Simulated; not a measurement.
# GeH3F (fluorogermane) at B2PLYP/aug-cc-pVDZ

Aim: the vertical singlet–triplet gap of GeH3F (fluorogermane) at B2PLYP/aug-cc-pVDZ, from 2 runs. 

The calculation is run with an electronic-structure code.

55 further runs of the same task are left out: 6 that didn't finish, 49 set aside as unsound or not needed.

**What is known from experiment.**

Vibrational spectroscopy of the gas gives all six fundamentals of this C₃ᵥ molecule, here as compiled values. The Ge–H stretches lie at 2120.6 cm⁻¹ (ν₁, a₁) and 2131.8 cm⁻¹ (ν₄, e) [1]. The GeH₃ deformations follow at 859.0 cm⁻¹ (ν₂, a₁) and 874.2 cm⁻¹ (ν₅, e), the Ge–F stretch at 689.1 cm⁻¹ (ν₃, a₁) and the GeH₃ rock at 642.5 cm⁻¹ (ν₆, e) [1]. These are observed fundamentals, so they include anharmonicity. It matters most for the Ge–H stretches, where harmonic wavenumbers lie higher by very roughly 70 cm⁻¹.

Microwave and infrared spectroscopy together give a Ge–F bond length of 1.732 Å in the gas, also a compiled value [2]. Zero-point motion generally makes a bond length derived from rotational constants slightly longer than the equilibrium one, here by perhaps a few thousandths of an ångström.

Photoelectron spectroscopy of the gas gives a compiled vertical ionisation energy of 12.3 eV for the 2e orbital [3]. The label counts valence orbitals only, since an all-electron numbering would also include e orbitals of the germanium core. The matching calculated quantity is the energy difference between cation and neutral molecule, both at the neutral geometry; an adiabatic value would also include the relaxation of the cation.

Sources

[1] a printed reference work, on vibrational frequencies of small polyatomic molecules
[2] a printed reference work, on gas-phase molecular structures, bond lengths and angles
[3] a printed reference work, on photoelectron ionization energies of small inorganic molecules

The runs below aren't set against these values.

**1. Starting point**

The species is GeH3F (5 atoms), meant as a singlet with charge 0. SMILES: `[F][GeH3]`. The coordinates come from a PBE0-D4/def2-TZVP relaxation.

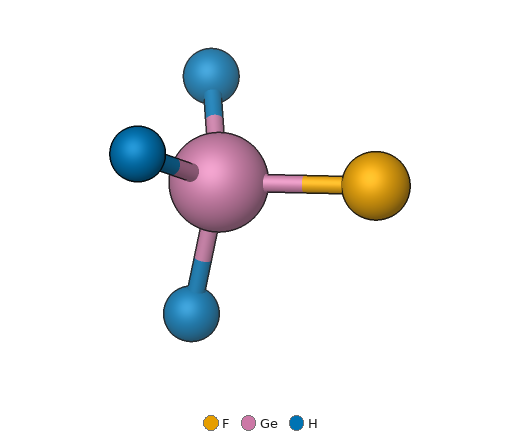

Viewed from a chosen angle; fluorine amber, germanium pink, hydrogen blue.

**2. A single-point energy at B2PLYP/aug-cc-pVDZ**

File in.yaml:

```yaml
crystal:
  periodic: [false, false, false]
  atoms:
    - {symbol: F, position_ang: [-1.046500, 0.474300, 1.162200]}
    - {symbol: Ge, position_ang: [0.068200, -0.041600, -0.072800]}
    - {symbol: H, position_ang: [1.331000, -0.512000, 0.658600]}
    - {symbol: H, position_ang: [-0.627800, -1.178000, -0.831200]}
    - {symbol: H, position_ang: [0.325100, 1.183600, -0.958100]}
basis:
  gaussian: {orbitals: aug-cc-pVDZ}
correlation: {frozen_orbitals: {F: 1, Ge: 9, H: 0}}
accuracy: high
output: {orbitals: {seedname: orbitals}}
hamiltonian: {xc: {name: B2PLYP}}
```

On the command line:

```sh
dft run in.yaml --threads 1 --pin off --max-ram 3480MiB --events-out events.jsonl --progress --plain --runs-dir runs
```

Log:

```text
Warning: RAYON_NUM_THREADS=1 ignored (pool sized by the plan → 1); use --threads N
Functional definition: B2PLYP
  name "B2PLYP"
  parameter a = 0.53
  parameter c = 0.27
  exchange = (1 - a)*b88_x + a*exact_x
  correlation = (1 - c)*lyp_c + c*(mp2_os + mp2_ss)
1740 factors; integrals over basis functions are off by at most 4.5e-9 eV
mean field evaluation 1: about -59266.4542 eV, gradient 3.1e1 eV
mean field evaluation 2: about -59266.5054 eV, gradient 3.1e1 eV
mean field evaluation 4: about -59268.0002 eV, gradient 8.9e-1 eV
mean field evaluation 8: about -59268.0079 eV, gradient 3.4e-2 eV
mean field evaluation 16: about -59268.0079 eV, gradient 2.9e-6 eV
mean field -59268.00790262 eV, -2178.0591171226 hartree, gradient 3.1e-8 eV, S^2 0.000000; 0 other end points of the search recorded, 0 dependent functions left out
10 core orbitals not correlated: weight in the atoms' cores, before any rotation towards them, 1.000 or more for the frozen orbitals, at most 0.000 for the correlated occupied ones
reference -59268.00792974 eV, -2178.0591181192 hartree; 12, 12 occupied and 64, 64 virtual orbitals, 1740 factors
second order -11.33123102 eV of doubles, -0.00000000 eV of singles
Total energy: -59271.06736211 eV, -2178.1715501852 hartree
```

It took 8.7 s on 1 thread of Arm Neoverse V2, shared host; peak memory 0.26 GiB.

**3. The triplet at the same level**

File in.yaml:

```yaml
basis:
  gaussian:
    orbitals: aug-cc-pVDZ
crystal:
  periodic: [false, false, false]
  atoms:
    - symbol: F
      position_ang: [-1.046500, 0.474300, 1.162200]
    - symbol: Ge
      position_ang: [0.068200, -0.041600, -0.072800]
    - symbol: H
      position_ang: [1.331000, -0.512000, 0.658600]
    - symbol: H
      position_ang: [-0.627800, -1.178000, -0.831200]
    - symbol: H
      position_ang: [0.325100, 1.183600, -0.958100]
magnetization:
  spin_polarized: true
  initial_magnetization: 2
hamiltonian:
  xc: {name: B2PLYP}
correlation:
  frozen_orbitals: {F: 1, Ge: 9, H: 0}
accuracy: high
output:
  orbitals: {seedname: orbitals}
```

On the command line:

```sh
dft run in.yaml --threads 1 --pin off --max-ram 3480MiB --events-out events.jsonl --progress --plain --runs-dir runs
```

Log (excerpt; [...] marks lines left out):

```text
Warning: RAYON_NUM_THREADS=1 ignored (pool sized by the plan → 1); use --threads N
[... 2 set-up lines as earlier in the session ...]
[...]
1740 factors; integrals over basis functions are off by at most 4.5e-9 eV
[...]
mean field -59260.32795174 eV, -2177.7768841334 hartree, gradient 6.1e-8 eV, S^2 2.024327; 8 other end points of the search recorded, 0 dependent functions left out
10 core orbitals not correlated: weight in the atoms' cores, before any rotation towards them, 1.000 or more for the frozen orbitals, at most 0.000 for the correlated occupied ones
reference -59260.32797660 eV, -2177.7768850471 hartree; 13, 11 occupied and 63, 65 virtual orbitals, 1740 factors
second order -12.15012148 eV of doubles, -0.00000000 eV of singles
Total energy: -59263.60850940 eV, -2177.8974424039 hartree
```

Run time: 1.8 min. Hardware: 1 thread of Arm Neoverse V2, shared host; peak memory 0.41 GiB.

**4. Outcome**

At B2PLYP/aug-cc-pVDZ, 10 core orbitals frozen:

| quantity | value |
| --- | --- |
| singlet: total energy | -2178.17155 Eh |
| singlet: HOMO energy (SCF part's orbitals) | -11.07 eV |
| singlet: LUMO energy (SCF part's orbitals) | 0.19 eV |
| singlet: HOMO–LUMO gap (SCF part's orbitals) | 11.26 eV |
| triplet: total energy | -2177.89744 Eh |
| triplet: HOMO energy (SCF part's orbitals) (highest over α and β) | -3.52 eV |
| triplet: ⟨S²⟩ | 2.024 |
| vertical energy of the triplet above the singlet | 7.459 eV |

In words: At this shape the triplet lies 7.46 eV (720 kJ/mol) above the singlet.
